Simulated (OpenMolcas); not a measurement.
# quartet SiH3: levels of theory compared

Wanted: a comparison of 3 runs (UB3LYP/6-31G, UPBE0/6-31G, USVWN5/6-31G) of quartet SiH3. 

The calculation is run with OpenMolcas 26.06.

**What is known from experiment.**

The silyl radical is a pyramid of $C_{3v}$ symmetry with three Si–H bonds and an unpaired electron in a silicon orbital of mixed 3s and 3p character; the values below are compiled ones from reference works. The 3p part of that orbital appears in ESR of the radical isolated in krypton, where the $^{29}\mathrm{Si}$ anisotropic coupling constant $B$ has a magnitude of $24$ G [5]. The isotropic $^{1}\mathrm{H}$ coupling of the matrix-trapped radical is $8.1$ G [6]. In krypton the radical rotates, and the observed $g_\perp = 2.005$ and $g_\parallel = 2.007$ [5] are motional averages, not the principal values of a fixed molecule.

The pyramid inverts through a planar form, and its umbrella mode $\nu_2$ ($A_1$) lies at $727.9\ \mathrm{cm^{-1}}$ in the gas [4]. This is an anharmonic interval in a double-well potential, so a harmonic frequency computed at the pyramidal minimum should lie above it.

For the energy of the bonds, the enthalpy of formation of the gas at $298$ K is given as $205.4 \pm 13$ kJ/mol [1] and as $200.4 \pm 2.5$ kJ/mol [2], which agree within their uncertainties. The $\mathrm{H_2Si{-}H}$ dissociation energy is listed as $268$ kJ/mol [3], which is low against the usual value of about $290$ kJ/mol and is doubtful as a benchmark. Adding an electron to the half-filled orbital releases $1.406$ eV, the electron affinity [3].

Sources

[1] a printed reference work, on heats of formation of free radicals
[2] a printed reference work, on enthalpies of formation of free radicals
[3] a printed reference work, on structure and properties of AH3 type molecules
[4] a printed reference work, on vibrational frequencies of pyramidal XH3 molecules
[5] a printed reference work, on ESR of matrix-isolated Group IV hydride radicals
[6] a printed reference work, on EPR hyperfine couplings of small inorganic radicals

This is context; the session makes no direct comparison.

## (1) The molecule

The species is SiH3 (4 atoms), meant as a quartet with charge 0. As SMILES of the parent species, `[SiH3]`. The shape is that of a PBE0-D4/def2-TZVP optimisation. That shape belongs to the parent species and isn't relaxed for this state.

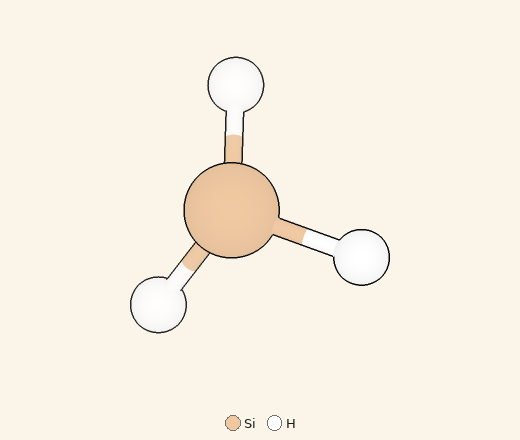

Viewed from a chosen angle; silicon light orange, hydrogen white.

## (2) A single-point energy at UB3LYP/6-31G (run 1)

Contents of run.input:

```
* H3Si Kohn-Sham DFT
&GATEWAY
BasLib=$CurrDir
Coord
4
angstrom
Si       0.293780      -0.026900      -0.164030
H        0.559150       0.665300       1.123900
H       -0.224040      -1.401650       0.060130
H       -0.628890       0.763250      -1.019990
Basis=6-31G
Group=NoSym
&SEWARD
GridInput
Grid=UltraFine
End of Grid
&SCF
UHF
Spin=4
KSDFT=B3LYP
Thresholds=1e-10 1e-07 1e-07 1e-05
PrOrbitals=1 1
```

The basis set 6-31G is read from a file made from the Basis Set Exchange's data (not shown).

Run with:

```
$ export MOLCAS_MEM=1860
$ pymolcas run.input > run.log
```

Log:

```text
--- Start Module: gateway ---
[...]
--- Stop Module: gateway /rc=_RC_ALL_IS_WELL_ ---
--- Start Module: seward ---
[...]
      Basis functions           19
--- Stop Module: seward /rc=_RC_ALL_IS_WELL_ ---
--- Start Module: scf ---
[...]
       Convergence after  27 Iterations
[...]
::    Total KS-DFT energy                            -290.8710973451
[...]
      Total spin, S                                     1.5002169192
[...]
      Total electronic charge=   17.000000
      Total            charge=   -0.000000
[...]
      Dipole Moment (debye):
      Origin of the operator (angstrom)=    0.2556   -0.0234   -0.1427
                   X= -2.8209E-01               Y=  6.0282E-01               Z=  1.3141E+00           Total=  1.4730E+00
      Quadrupole Moment (debye*angstrom):
[...]
--- Stop Module: scf /rc=_RC_ALL_IS_WELL_ ---
[...]
```

Wall time 11 s (1 thread of Arm Neoverse V1, shared host); peak memory 0.37 GiB.

## (3) A single-point energy at UPBE0/6-31G (run 2)

Contents of run.input:

```
* H3Si Kohn-Sham DFT
>>> EXPORT MOLCAS_PRINT=2

&GATEWAY
  BasLib = $CurrDir
  Coord
  4
  angstrom
  Si       0.293780      -0.026900      -0.164030
  H        0.559150       0.665300       1.123900
  H       -0.224040      -1.401650       0.060130
  H       -0.628890       0.763250      -1.019990
  Basis = 6-31G
  Group = NoSym

&SEWARD
  GridInput
  Grid=UltraFine
  End of Grid

&SCF
  UHF
  Spin = 4
  KSDFT = PBE0
  Thresholds = 1e-10 1e-07 1e-07 1e-05
  PrOrbitals = 1 1
```

The basis set 6-31G is read from a file made from the Basis Set Exchange's data (not shown).

Run with:

```
$ export MOLCAS_MEM=1860
$ pymolcas run.input > run.log
```

Log:

```text
--- Start Module: gateway ---
[...]
--- Stop Module: gateway /rc=_RC_ALL_IS_WELL_ ---
--- Start Module: seward ---
[...]
      Basis functions           19
--- Stop Module: seward /rc=_RC_ALL_IS_WELL_ ---
--- Start Module: scf ---
[...]
       Convergence after  27 Iterations
[...]
::    Total KS-DFT energy                            -290.7243595720
[...]
      Total spin, S                                     1.5002673890
[...]
      Total electronic charge=   17.000000
      Total            charge=   -0.000000
[...]
      Dipole Moment (debye):
      Origin of the operator (angstrom)=    0.2556   -0.0234   -0.1427
                   X= -2.7494E-01               Y=  6.5615E-01               Z=  1.4182E+00           Total=  1.5867E+00
      Quadrupole Moment (debye*angstrom):
[...]
--- Stop Module: scf /rc=_RC_ALL_IS_WELL_ ---
[...]
```

It took 9.9 s on 1 thread of Arm Neoverse V1, shared host; peak memory 0.37 GiB.

## (4) The energy at USVWN5/6-31G (run 3)

Contents of run.inp:

```
* H3Si Kohn-Sham DFT

&GATEWAY
  BasLib=$CurrDir
  Coord
  4
  angstrom
  Si       0.293780      -0.026900      -0.164030
  H        0.559150       0.665300       1.123900
  H       -0.224040      -1.401650       0.060130
  H       -0.628890       0.763250      -1.019990
  Basis=6-31G
  Group=NoSym

&SEWARD
  GridInput
  Grid=UltraFine
  End of Grid

&SCF
  UHF
  Spin=4
  KSDFT=SVWN5
  Thresholds=1e-10 1e-07 1e-07 1e-05
  PrOrbitals=1 1
```

The basis set 6-31G is read from a file made from the Basis Set Exchange's data (not shown).

Run with:

```
$ export MOLCAS_MEM=1860
$ pymolcas run.inp > run.log
```

Log:

```text
--- Start Module: gateway ---
[...]
--- Stop Module: gateway /rc=_RC_ALL_IS_WELL_ ---
--- Start Module: seward ---
[...]
      Basis functions           19
--- Stop Module: seward /rc=_RC_ALL_IS_WELL_ ---
--- Start Module: scf ---
[...]
       Convergence after  33 Iterations
[...]
::    Total KS-DFT energy                            -289.6542374050
[...]
      Total spin, S                                     1.5002525601
[...]
      Total electronic charge=   17.000000
      Total            charge=   -0.000000
[...]
      Dipole Moment (debye):
      Origin of the operator (angstrom)=    0.2556   -0.0234   -0.1427
                   X= -5.1131E-01               Y=  5.9401E-01               Z=  1.3824E+00           Total=  1.5891E+00
      Quadrupole Moment (debye*angstrom):
[...]
--- Stop Module: scf /rc=_RC_ALL_IS_WELL_ ---
[...]
```

Run time: 8.7 s. Hardware: 1 thread of Arm Neoverse V1, shared host; peak memory 0.37 GiB.

## (5) All runs side by side

```tsv
run	level	energy (Eh)	dipole moment (D)	HOMO energy (eV)	⟨S²⟩	wall time
1	UB3LYP/6-31G	-290.871097	1.47	-1.12	3.751	11 s
2	UPBE0/6-31G	-290.724360	1.59	-1.43	3.751	9.9 s
3	USVWN5/6-31G	-289.654237	1.59	-0.48	3.751	8.7 s
```

## (6) Results

| quantity | value |
| --- | --- |
| run 3: total energy | -289.65424 Eh |
| run 3: dipole moment | 1.59 D |
| run 3: HOMO energy (highest over α and β) | -0.48 eV |
| run 3: ⟨S²⟩ | 3.751 |

**Reading.** The dipole moment (its size) runs from 1.47 D (UB3LYP/6-31G) to 1.59 D (USVWN5/6-31G). Totals of different functionals can't be ranked against each other. All runs together took 30 s, the longest 11 s.
